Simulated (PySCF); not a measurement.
# F2 (fluorine): levels of theory compared

Aim: a comparison of 6 runs (HF/STO-3G, HF/3-21G, HF/def2-SVP, B3LYP/6-31G*, SVWN5/6-31G*) of F2 (fluorine). Input form: a Python script.

The calculation is run with PySCF 2.14.0.

**Experimental background.**

The values below, for gaseous F₂ in its electronic ground state, are compiled in reference works and serve as a guide rather than as fine tests. The bond dissociation energy is given as 37.8 kcal/mol at 298 K [1], 156 kJ/mol [3] and 1.66 eV [2]. The last exceeds the usual zero-kelvin value of 1.60 eV by about the zero-point energy. A static calculation without spin–orbit coupling gives a well deeper than the zero-kelvin dissociation energy by about 0.09 eV: some 0.06 eV is zero-point energy, and 0.03 eV comes from the spin–orbit lowering of the two separated atoms. The dissociation enthalpy at 298 K lies about 0.04 eV above the zero-kelvin value.

The equilibrium bond length is 1.4119 Å from Raman spectroscopy [4], also listed as 1.41 Å [2]. An old value of 1.435 Å [5] is too long. The rotational constant, 0.89 cm⁻¹ [9], agrees with the shorter distance; the longer one would give about 0.86 cm⁻¹.

For the stretching vibration, the harmonic constant is 916.6 cm⁻¹ [2], and this is the number to set beside a harmonic calculation. An older value of 892 cm⁻¹ [8] lies near the observed fundamental, which anharmonicity places some 20 cm⁻¹ below the harmonic constant.

The first ionisation energy is 15.686 eV [2] or, rounded, 15.7 eV [6]; an old value of 15.83 eV [7] is high against the usual 15.7 eV. The electron affinity is 2.96 eV [10], an older value slightly below the usual 3.0–3.1 eV. It is to be compared with a calculation in which the anion is relaxed to its own, much longer bond length. The polarizability volume is 1.3 Å³ [11], a rounded older value.

Sources

[1] a printed reference work, on bond dissociation energies of gaseous molecules
[2] a printed reference work, on atomic polarizabilities and spectroscopic constants of diatomic molecules
[3] a printed reference work, on preparation and properties of halogen fluorides
[4] a printed reference work, on bond lengths and angles of gas-phase inorganic molecules
[5] a printed reference work, on semiempirical orbital calculations compared with observed diatomic molecules
[6] a printed reference work, on Hartree-Fock wave functions of diatomic molecules
[7] a printed reference work, on ionisation energies of atoms and small molecules
[8] a printed reference work, on real-space finite-difference calculations of diatomic molecules
[9] a printed reference work, on rotational energy levels and spectroscopy of linear molecules
[10] a printed reference work, on molecular dipole moments, polarizabilities and electron affinities
[11] a printed reference work, on intermolecular forces, dipole moments and molecular polarizabilities

The runs below aren't set against these values.

### 1 The system as given

F2: 2 atoms, total charge 0, spin state singlet. As SMILES, `FF`. The shape is that of a PBE0-D4/def2-TZVP optimisation.

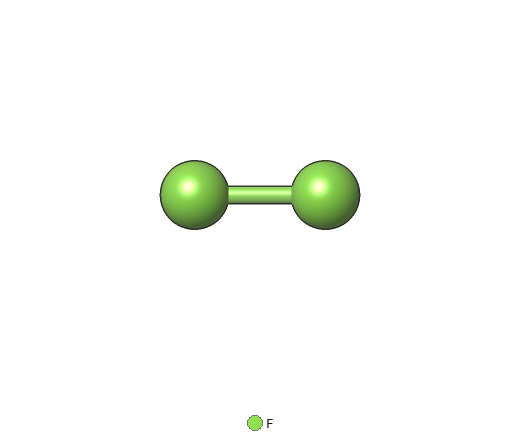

Viewed from a chosen angle; fluorine green.

### 2 Energy and gradient at HF/STO-3G (run 1)

The input, job.py:

```python
import pyscf.grad
from pyscf import gto, scf

molecule = gto.Mole()
molecule.atom = 'F -0.583900 0.212400 -0.295000; F 0.583900 -0.212400 0.295000'
molecule.verbose = 4
molecule.spin = 0
molecule.basis = 'sto-3g'
molecule.max_memory = 1860
molecule.build()

mf = scf.RHF(molecule)
mf.conv_tol = 1e-10
mf.kernel()
if not mf.converged:
    mf = mf.newton().run(mf.mo_coeff, mf.mo_occ)

e_final = mf.e_tot
print('E = %.10f Eh' % e_final)
grad = mf.Gradients().kernel()
dip = mf.dip_moment()
pop, q = mf.mulliken_pop()
```

The run is started by

```
OMP_NUM_THREADS=1 python job.py
```

Log:

```text
PySCF version 2.14.0

[INPUT] num. atoms = 2
[INPUT] num. electrons = 18
[INPUT] charge = 0
[INPUT] spin (= nelec alpha-beta = 2S) = 0
[INPUT] symmetry False subgroup None
[INPUT] Mole.unit = angstrom
[INPUT] Symbol           X                Y                Z      unit          X                Y                Z       unit  Magmom
[INPUT]  1 F     -0.583900000000   0.212400000000  -0.295000000000 AA   -1.103411084134   0.401377828858  -0.557469206747 Bohr   0.0
[INPUT]  2 F      0.583900000000  -0.212400000000   0.295000000000 AA    1.103411084134  -0.401377828858   0.557469206747 Bohr   0.0

nuclear repulsion = 31.1594507629376
number of shells = 6
number of NR pGTOs = 30
number of NR cGTOs = 10
basis = sto-3g
ecp = {}

******** <class 'pyscf.scf.hf.RHF'> ********
method = RHF
initial guess = minao
damping factor = 0
level_shift factor = 0
DIIS = <class 'pyscf.scf.diis.CDIIS'>
diis_start_cycle = 1
diis_space = 8
diis_damp = 0
SCF conv_tol = 1e-10
SCF conv_tol_grad = None
SCF max_cycles = 50
direct_scf = True
direct_scf_tol = 1e-13
Set gradient conv threshold to 1e-05
Initial guess from minao.
init E= -195.648876458404
  HOMO = -0.453513881777556  LUMO = -0.0850993681824226  gap/eV = 10.02507
cycle= 1 E= -195.969725268987  delta_E= -0.321  |g|= 0.135  |ddm|= 1.85
  HOMO = -0.469628458151095  LUMO = 0.374421645342878  gap/eV = 22.96777
cycle= 2 E= -195.97538674152  delta_E= -0.00566  |g|= 0.0272  |ddm|= 0.14
  HOMO = -0.464561187573595  LUMO = 0.381086467586505  gap/eV = 23.01124
cycle= 3 E= -195.975651925886  delta_E= -0.000265  |g|= 0.00186  |ddm|= 0.0357
  HOMO = -0.464160912124262  LUMO = 0.381317974765154  gap/eV = 23.00665
cycle= 4 E= -195.975652955845  delta_E= -1.03e-06  |g|= 1.64e-06  |ddm|= 0.00236
  HOMO = -0.464162049088146  LUMO = 0.381322319936784  gap/eV = 23.00680
cycle= 5 E= -195.975652955846  delta_E= -9.95e-13  |g|= 2.07e-09  |ddm|= 2.3e-06
  HOMO = -0.464162047521177  LUMO = 0.38132231425757  gap/eV = 23.00680
Extra cycle  E= -195.975652955846  delta_E= 1.42e-13  |g|= 4.38e-10  |ddm|= 2.27e-09
converged SCF energy = -195.975652955846
E = -195.9756529558 Eh

******** <class 'pyscf.grad.rhf.Gradients'> for <class 'pyscf.scf.hf.RHF'> ********
unit = Eh/Bohr
--------------- RHF gradients ---------------
         x                y                z
0 F    -0.0827732814     0.0301096848    -0.0418190067
1 F     0.0827732814    -0.0301096848     0.0418190067
----------------------------------------------
Dipole moment(X, Y, Z, Debye):  0.00000, -0.00000,  0.00000
 ** Mulliken pop  **
pop of  0 F 1s            1.99966
pop of  0 F 2s            1.97137
pop of  0 F 2px           1.30020
pop of  0 F 2py           1.90740
pop of  0 F 2pz           1.82137
pop of  1 F 1s            1.99966
pop of  1 F 2s            1.97137
pop of  1 F 2px           1.30020
pop of  1 F 2py           1.90740
pop of  1 F 2pz           1.82137
 ** Mulliken atomic charges  **
charge of    0F =      0.00000
charge of    1F =      0.00000
```

It took 1.9 s on 1 thread of Intel Xeon at 2.50GHz (Skylake/Cascade Lake), shared host; peak memory 0.12 GiB.

### 3 Energy and gradient at HF/3-21G (run 2)

The input, calc.py:

```python
import pyscf.grad
from pyscf import gto, scf

system = gto.M(
    atom='F -0.583900 0.212400 -0.295000; F 0.583900 -0.212400 0.295000',
    verbose=4,
    max_memory=1860,
    spin=0,
    basis='3-21g',
)

mf = scf.RHF(system)
mf.conv_tol = 1e-10
mf.kernel()
if not mf.converged:
    mf = mf.newton().run(mf.mo_coeff, mf.mo_occ)

e_final = mf.e_tot
print('E = %.10f Eh' % e_final)
grad = mf.Gradients().kernel()
mf.analyze()
```

The run is started by

```
OMP_NUM_THREADS=1 python calc.py
```

Log:

```text
PySCF version 2.14.0

[INPUT] num. atoms = 2
[INPUT] num. electrons = 18
[INPUT] charge = 0
[INPUT] spin (= nelec alpha-beta = 2S) = 0
[INPUT] symmetry False subgroup None
[INPUT] Mole.unit = angstrom
[INPUT] Symbol           X                Y                Z      unit          X                Y                Z       unit  Magmom
[INPUT]  1 F     -0.583900000000   0.212400000000  -0.295000000000 AA   -1.103411084134   0.401377828858  -0.557469206747 Bohr   0.0
[INPUT]  2 F      0.583900000000  -0.212400000000   0.295000000000 AA    1.103411084134  -0.401377828858   0.557469206747 Bohr   0.0

nuclear repulsion = 31.1594507629376
number of shells = 10
number of NR pGTOs = 30
number of NR cGTOs = 18
basis = 3-21g
ecp = {}

[... 33 lines left out ...]
converged SCF energy = -197.643428112189
[... 13 lines left out ...]
Two-electron Energy =                  110.041927213260877
[... 5 lines left out ...]
MO #2   energy= -26.2863459033996  occ= 2
[... 3 lines left out ...]
MO #6   energy= -0.794210098589709 occ= 2
[... 3 lines left out ...]
MO #10  energy= 0.159050100120921  occ= 0
[... 3 lines left out ...]
MO #14  energy= 2.29449122433639   occ= 0
[... 3 lines left out ...]
MO #18  energy= 3.94399572210837   occ= 0
[... 23 lines left out ...]
Dipole moment(X, Y, Z, Debye): -0.00000,  0.00000, -0.00000
```

Wall time 1.9 s (1 thread of Intel Xeon at 2.50GHz (Skylake/Cascade Lake), shared host); peak memory 0.12 GiB.

Run 3 isn't shown in full; the table further down has it.

### 4 Energy and forces at B3LYP/6-31G(d) (spherical functions) (run 4)

The input, job.py:

```python
import pyscf.grad
from pyscf import gto, dft

mol = gto.M(
    atom='''
F     -1.103411     0.401378    -0.557469
F      1.103411    -0.401378     0.557469
''',
    unit='bohr',
    basis='6-31g*',
    verbose=4,
    max_memory=1860,
)

myscf = dft.RKS(mol)
myscf.xc = 'b3lyp'
myscf.conv_tol = 1e-10
myscf.grids.level = 5
myscf.kernel()
if not myscf.converged:
    myscf = myscf.newton().run(myscf.mo_coeff, myscf.mo_occ)

e_final = myscf.e_tot
print('E(%s) = %.9f' % ('B3LYP', e_final))
grad = myscf.Gradients().kernel()
dip = myscf.dip_moment()
pop, q = myscf.mulliken_pop()
```

The run is started by

```
OMP_NUM_THREADS=1 python job.py
```

Log:

```text
PySCF version 2.14.0

[INPUT] num. atoms = 2
[INPUT] num. electrons = 18
[INPUT] charge = 0
[INPUT] spin (= nelec alpha-beta = 2S) = 0
[INPUT] symmetry False subgroup None
[INPUT] Mole.unit = bohr
[INPUT] Symbol           X                Y                Z      unit          X                Y                Z       unit  Magmom
[INPUT]  1 F     -0.583899955478   0.212400090565  -0.294999890594 AA   -1.103411000000   0.401378000000  -0.557469000000 Bohr   0.0
[INPUT]  2 F      0.583899955478  -0.212400090565   0.294999890594 AA    1.103411000000  -0.401378000000   0.557469000000 Bohr   0.0

nuclear repulsion = 31.1594533339827
number of shells = 12
number of NR pGTOs = 54
number of NR cGTOs = 28
basis = 6-31g*
ecp = {}

[... 47 lines left out ...]
converged SCF energy = -199.494760583511
[... 10 lines left out ...]
Dipole moment(X, Y, Z, Debye): -0.00000,  0.00000, -0.00000
[... 31 lines left out ...]
charge of    1F =     -0.00000
```

It took 6.3 s on 1 thread of Intel Xeon at 2.50GHz (Skylake/Cascade Lake), shared host; peak memory 0.34 GiB.

Run 5 isn't shown in full; the table further down has it.

### 5 Energy and gradient at B3LYP/6-31G(d) (Cartesian functions) (run 6)

The input, input.xyz:

```xyz
2
F2
F     -0.583900     0.212400    -0.295000
F      0.583900    -0.212400     0.295000
```

The input, calc.py:

```python
from pyscf import gto, dft

molecule = gto.M(
    atom='input.xyz',
    cart=True,
    basis='6-31g*',
    max_memory=1860,
    verbose=3,
)

mf = dft.RKS(molecule)
mf.xc = 'b3lyp'
mf.conv_tol = 1e-10
mf.grids.level = 5
mf.kernel()
if not mf.converged:
    mf = mf.newton().run(mf.mo_coeff, mf.mo_occ)

energy = mf.e_tot
print('E = %.10f Eh' % energy)
grad = mf.nuc_grad_method().kernel()
mf.analyze()
```

The run is started by

```
OMP_NUM_THREADS=1 python calc.py
```

Log:

```text
converged SCF energy = -199.497677328985
E = -199.4976773290 Eh
--------------- RKS gradients ---------------
         x                y                z
0 F     0.0194045606    -0.0070584769     0.0098046537
1 F    -0.0194045606     0.0070584769    -0.0098046537
----------------------------------------------
**** MO energy ****
MO #1   energy= -24.7955218569582  occ= 2
MO #2   energy= -24.7954433945803  occ= 2
MO #3   energy= -1.35075357037473  occ= 2
MO #4   energy= -1.08355786592085  occ= 2
MO #5   energy= -0.592961580524761 occ= 2
MO #6   energy= -0.529085725374568 occ= 2
MO #7   energy= -0.529085716149333 occ= 2
MO #8   energy= -0.387370436122208 occ= 2
MO #9   energy= -0.387370425333732 occ= 2
MO #10  energy= -0.107387442069245 occ= 0
MO #11  energy= 0.839025453864404  occ= 0
MO #12  energy= 0.95880561601538   occ= 0
MO #13  energy= 1.06697338433356   occ= 0
MO #14  energy= 1.06697340094187   occ= 0
MO #15  energy= 1.23253857384972   occ= 0
MO #16  energy= 1.24203874330606   occ= 0
MO #17  energy= 1.24203876143401   occ= 0
MO #18  energy= 1.53969055148542   occ= 0
MO #19  energy= 1.53969055186058   occ= 0
MO #20  energy= 1.61663681534676   occ= 0
MO #21  energy= 1.68341084811367   occ= 0
MO #22  energy= 1.68341085595257   occ= 0
MO #23  energy= 1.94275177305437   occ= 0
MO #24  energy= 1.94275178201312   occ= 0
MO #25  energy= 2.10678042704849   occ= 0
MO #26  energy= 2.47583507314451   occ= 0
MO #27  energy= 2.47583507586155   occ= 0
MO #28  energy= 3.30614216988463   occ= 0
MO #29  energy= 3.44192805726478   occ= 0
MO #30  energy= 3.96801808250322   occ= 0
 ** Mulliken atomic charges  **
charge of    0F =     -0.00000
charge of    1F =      0.00000
Dipole moment(X, Y, Z, Debye):  0.00000, -0.00000,  0.00000
```

It took 5.7 s on 1 thread of Intel Xeon at 2.50GHz (Skylake/Cascade Lake), shared host; peak memory 0.35 GiB.

### 6 Overview of the runs

```
run                               level  integration grid  Cartesian functions  energy (Eh)  dipole moment (D)  HOMO energy (eV)  LUMO energy (eV)  wall time
  1                           HF/STO-3G                 –                   no  -195.975653               0.00            -12.63             10.38      1.9 s
  2                            HF/3-21G                 –                   no  -197.643428               0.00            -17.27              4.33      1.9 s
  3                         HF/def2-SVP                 –                   no  -198.510248               0.00            -18.00              3.48      1.7 s
  4  B3LYP/6-31G* (spherical functions)                 5                   no  -199.494761               0.00            -10.55             -2.94      6.3 s
  5  SVWN5/6-31G* (spherical functions)                 5                   no  -198.228614               0.00             -8.54             -4.63      3.9 s
  6  B3LYP/6-31G* (Cartesian functions)                 5                  yes  -199.497677               0.00            -10.54             -2.92      5.7 s
```

### 7 Summary of results

```
                       quantity          value
            run 6: total energy  -199.49768 Eh
           run 6: dipole moment         0.00 D
             run 6: HOMO energy      -10.54 eV
             run 6: LUMO energy       -2.92 eV
           run 6: HOMO–LUMO gap        7.62 eV
run 6: largest force on an atom     1.175 eV/Å
```

What this shows: The HOMO–LUMO gap runs from 3.91 eV (SVWN5/6-31G*) to 23.01 eV (HF/STO-3G). The two ends differ in method and basis. Totals of different functionals can't be ranked against each other. In run 1 the basis is minimal, so the values are rough. All runs together took 21 s, the longest 6.3 s.
